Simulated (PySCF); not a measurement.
# BrCl (bromine chloride): levels of theory compared

Wanted: a comparison of 6 runs (HF/STO-3G, B3LYP/6-31G*, CAM-B3LYP/def2-TZVPPD, wB97M-V/def2-TZVPPD, SCS-MP2/def2-TZVPPD, CCSD(T)/def2-TZVPPD) of BrCl (bromine chloride). The job is set up through a Python script.

Program for the calculation: PySCF 2.14.0.

1 further run of the same task is left out (set aside as unsound or not needed).

**What is known from experiment.**

The values below refer to the gaseous diatomic molecule and come from reference works.

Microwave spectroscopy gives an equilibrium bond length r_e of 2.136091 ± 0.000021 Å [4]. Other compiled bond lengths are 2.138 Å [6] and 2.14 Å, the latter resting mainly on molecular spectroscopy [5]. Because r_e refers to the minimum of the potential curve, it can be compared directly with a calculated minimum, without a vibrational correction.

The energy for dissociation into gaseous Br and Cl atoms is listed as 51.5 kcal/mol at 298 K [1]. Compiled bond energies are 51.5 kcal/mol [2] and 52.1 kcal/mol [3]. The formation enthalpy at 298 K, combined with the well-known enthalpies of the atoms, leads to slightly more than 52 kcal/mol, which favours the higher figure at that temperature. A static calculation without spin–orbit coupling should give a larger well depth. Fine structure of the separated atoms, chiefly bromine, lowers the measured energy by about 4 kcal/mol, and zero-point motion lowers it by a further 0.6 kcal/mol or so. Thermal enthalpy at 298 K restores about 0.7 kcal/mol.

The standard enthalpy of formation of the gas is 14.6 kJ/mol [7], also given as 3.50 kcal/mol at 298 K [8]. At 0 K it is 5.28 kcal/mol [9]. The two temperatures involve different reference states, since bromine is liquid at 298 K and crystalline at 0 K.

The electric dipole moment has a magnitude of 0.52 D [10].

The nuclear quadrupole coupling constant eQq/h of ³⁵Cl, from hyperfine structure in the microwave rotational spectrum, is −103.6 MHz [12]; a 1955 compilation gives the same magnitude [11]. This is an early value, and later microwave work puts the magnitude roughly 1 % lower. For ⁷⁹Br the magnitude is 876.8 MHz [11].

Sources

[1] a printed reference work, on bond dissociation energies of gaseous molecules
[2] a printed reference work, on lone pairs, electronegativity and diatomic bond energies
[3] a printed reference work, on bond properties of heteronuclear diatomic molecules
[4] a printed reference work, on nuclear moments and diatomic microwave bond lengths
[5] a printed reference work, on bond energies and bond lengths of simple molecules
[6] a printed reference work, on bond force constants and lengths of diatomic molecules
[7] a printed reference work, on standard thermodynamic properties of inorganic substances
[8] a printed reference work, on thermodynamic properties of gaseous interhalogen compounds
[9] a printed reference work, on thermochemical properties of bromine and cadmium compounds
[10] a printed reference work, on molecular shape, bond polarity and dipole moments
[11] a printed reference work, on nuclear quadrupole coupling in diatomic halides
[12] a printed reference work, on nuclear quadrupole coupling constants and chemical bonding

The runs below aren't set against these values.

### Step 1. The structure to begin with

BrCl: 2 atoms, total charge 0, spin state singlet. As SMILES, `ClBr`. Geometry: the measured bond length.

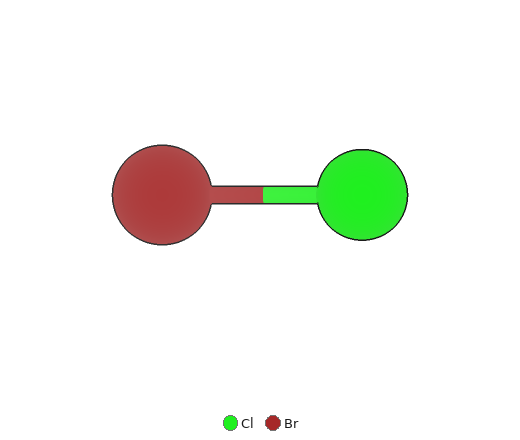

The structure, seen from a chosen angle (chlorine green, bromine red).

### Step 2. A single-point energy at HF/STO-3G (run 1)

Input file run.py:

```python
from pyscf import gto

mol = gto.M(
    atom=[
    ('Cl', (0.000000, 0.000000, 0.000000)),
    ('Br', (0.000000, 0.000000, 2.136065)),
],
    verbose=3,
    basis='sto-3g',
    max_memory=1860,
)

calc0 = mol.RHF()
calc0.conv_tol = 1e-10
calc0.kernel()
if not calc0.converged:
    calc0 = calc0.newton().run(calc0.mo_coeff, calc0.mo_occ)

energy = calc0.e_tot
print(f'total energy: {energy:.8f} hartree')
```

The run is started by

```sh
$ OMP_NUM_THREADS=1 python run.py
```

What it wrote:

```text
converged SCF energy = -2999.22630002151
total energy: -2999.22630002 hartree
```

Wall time 0.85 s (1 thread of Arm Neoverse V1, shared host); peak memory 0.12 GiB.

### Step 3. The energy at B3LYP/6-31G(d) (spherical functions) (run 2)

Input file input.py:

```python
from pyscf import gto, dft

mol = gto.M(
    atom='''
Cl   0.000000   0.000000   0.000000
Br   0.000000   0.000000   2.136065
''',
    basis='6-31g*',
    max_memory=1860,
    charge=0,
    verbose=3,
)

mf = dft.RKS(mol)
mf.xc = 'b3lyp'
mf.conv_tol = 1e-10
mf.grids.level = 5
mf.kernel()
if not mf.converged:
    mf = mf.newton().run(mf.mo_coeff, mf.mo_occ)

e_final = mf.e_tot
print('Final energy', e_final)
```

The run is started by

```sh
$ OMP_NUM_THREADS=1 python input.py
```

What it wrote:

```text
converged SCF energy = -3034.04019284238
Final energy -3034.040192842378
```

Run time: 4.2 s. Hardware: 1 thread of Arm Neoverse V1, shared host; peak memory 0.26 GiB.

Run 3 isn't shown in full; the table further down has it.

### Step 4. A single-point energy at wB97M-V/def2-TZVPPD (run 4)

Input file job.py:

```python
from pyscf import gto, dft

mol = gto.M(
    atom='''
Cl       0.000000       0.000000       0.000000
Br       0.000000       0.000000       2.136065
''',
    max_memory=1860,
    verbose=3,
    charge=0,
    basis='def2-tzvppd',
)

calc0 = dft.RKS(mol, xc='wb97m-v')
calc0.nlcgrids.level = 1
calc0.conv_tol = 1e-10
calc0.grids.level = 5
calc0.kernel()
if not calc0.converged:
    calc0 = calc0.newton().run(calc0.mo_coeff, calc0.mo_occ)

energy = calc0.e_tot
print(f'total energy: {energy:.8f} hartree')
```

The run is started by

```sh
$ OMP_NUM_THREADS=1 python job.py
```

What it wrote:

```text
converged SCF energy = -3034.18246152822
total energy: -3034.18246153 hartree
```

Wall time 35 s (1 thread of Arm Neoverse V1, shared host); peak memory 0.58 GiB.

Run 5 isn't shown in full; the table further down has it.

### Step 5. The energy at CCSD(T)/def2-TZVPPD (run 6)

Input file input.py:

```python
# bromine chloride
from pyscf import gto, cc

mol = gto.Mole()
mol.atom = '''
Cl       0.000000       0.000000       0.000000
Br       0.000000       0.000000       2.136065
'''
mol.verbose = 3
mol.basis = 'def2-tzvppd'
mol.charge = 0
mol.max_memory = 1860
mol.build()

myscf = mol.RHF()
myscf.conv_tol = 1e-10
myscf.kernel()
if not myscf.converged:
    myscf = myscf.newton().run(myscf.mo_coeff, myscf.mo_occ)

mycc = cc.CCSD(myscf, frozen=14)
mycc.kernel()
e_t = mycc.ccsd_t()
etot = mycc.e_tot + e_t
print('E(%s) = %.9f' % ('CCSD(T)', etot))
```

The run is started by

```sh
$ OMP_NUM_THREADS=1 python input.py
```

What it wrote:

```text
converged SCF energy = -3031.90362252745
E(CCSD) = -3032.392048302641  E_corr = -0.4884257751861592
CCSD(T) correction = -0.0191048472670064
E(CCSD(T)) = -3032.411153150
```

Run time: 60 s. Hardware: 1 thread of Arm Neoverse V1, shared host; peak memory 0.69 GiB.

### Step 6. The series

```csv
run,level,integration grid,nlc grid,energy (Eh),dipole moment (D) of the reference,HOMO energy (eV),LUMO energy (eV),wall time
1,HF/STO-3G,–,–,-2999.226300,1.17,-9.51,4.10,0.85 s
2,B3LYP/6-31G* (spherical functions),5,–,-3034.040193,0.54,-8.07,-3.67,4.2 s
3,CAM-B3LYP/def2-TZVPPD,5,–,-3034.487761,0.48,-9.76,-2.30,19 s
4,wB97M-V/def2-TZVPPD,5,1,-3034.182462,0.47,-10.63,-1.29,35 s
5,SCS-MP2/def2-TZVPPD,–,–,-3032.349624,0.50,-11.49,0.22,3.6 s
6,CCSD(T)/def2-TZVPPD,–,–,-3032.411153,0.50,-11.49,0.22,60 s
```

### Step 7. Outcome

```
                                           quantity           value
                                run 6: total energy  -3032.41115 Eh
        run 6: dipole moment (Hartree–Fock density)          0.50 D
         run 6: HOMO energy (Hartree–Fock orbitals)       -11.49 eV
         run 6: LUMO energy (Hartree–Fock orbitals)         0.22 eV
       run 6: HOMO–LUMO gap (Hartree–Fock orbitals)        11.71 eV
run 6: correlation energy (14 core orbitals frozen)      -507.5 mEh
                              run 6: (T) correction      -19.10 mEh
                               run 6: T1 diagnostic           0.007
```

In words: Over runs 1, 2, 3, 4 the dipole moment (its size) runs from 0.47 D (wB97M-V/def2-TZVPPD) to 1.17 D (HF/STO-3G). The two ends differ in method and basis. Over runs 1, 2, 3, 4 the HOMO–LUMO gap runs from 4.40 eV (B3LYP/6-31G*) to 13.61 eV (HF/STO-3G). Totals of different functionals can't be ranked against each other. In run 1 the basis is minimal, so the values are rough. All runs together took 2.1 min, the longest 60 s.
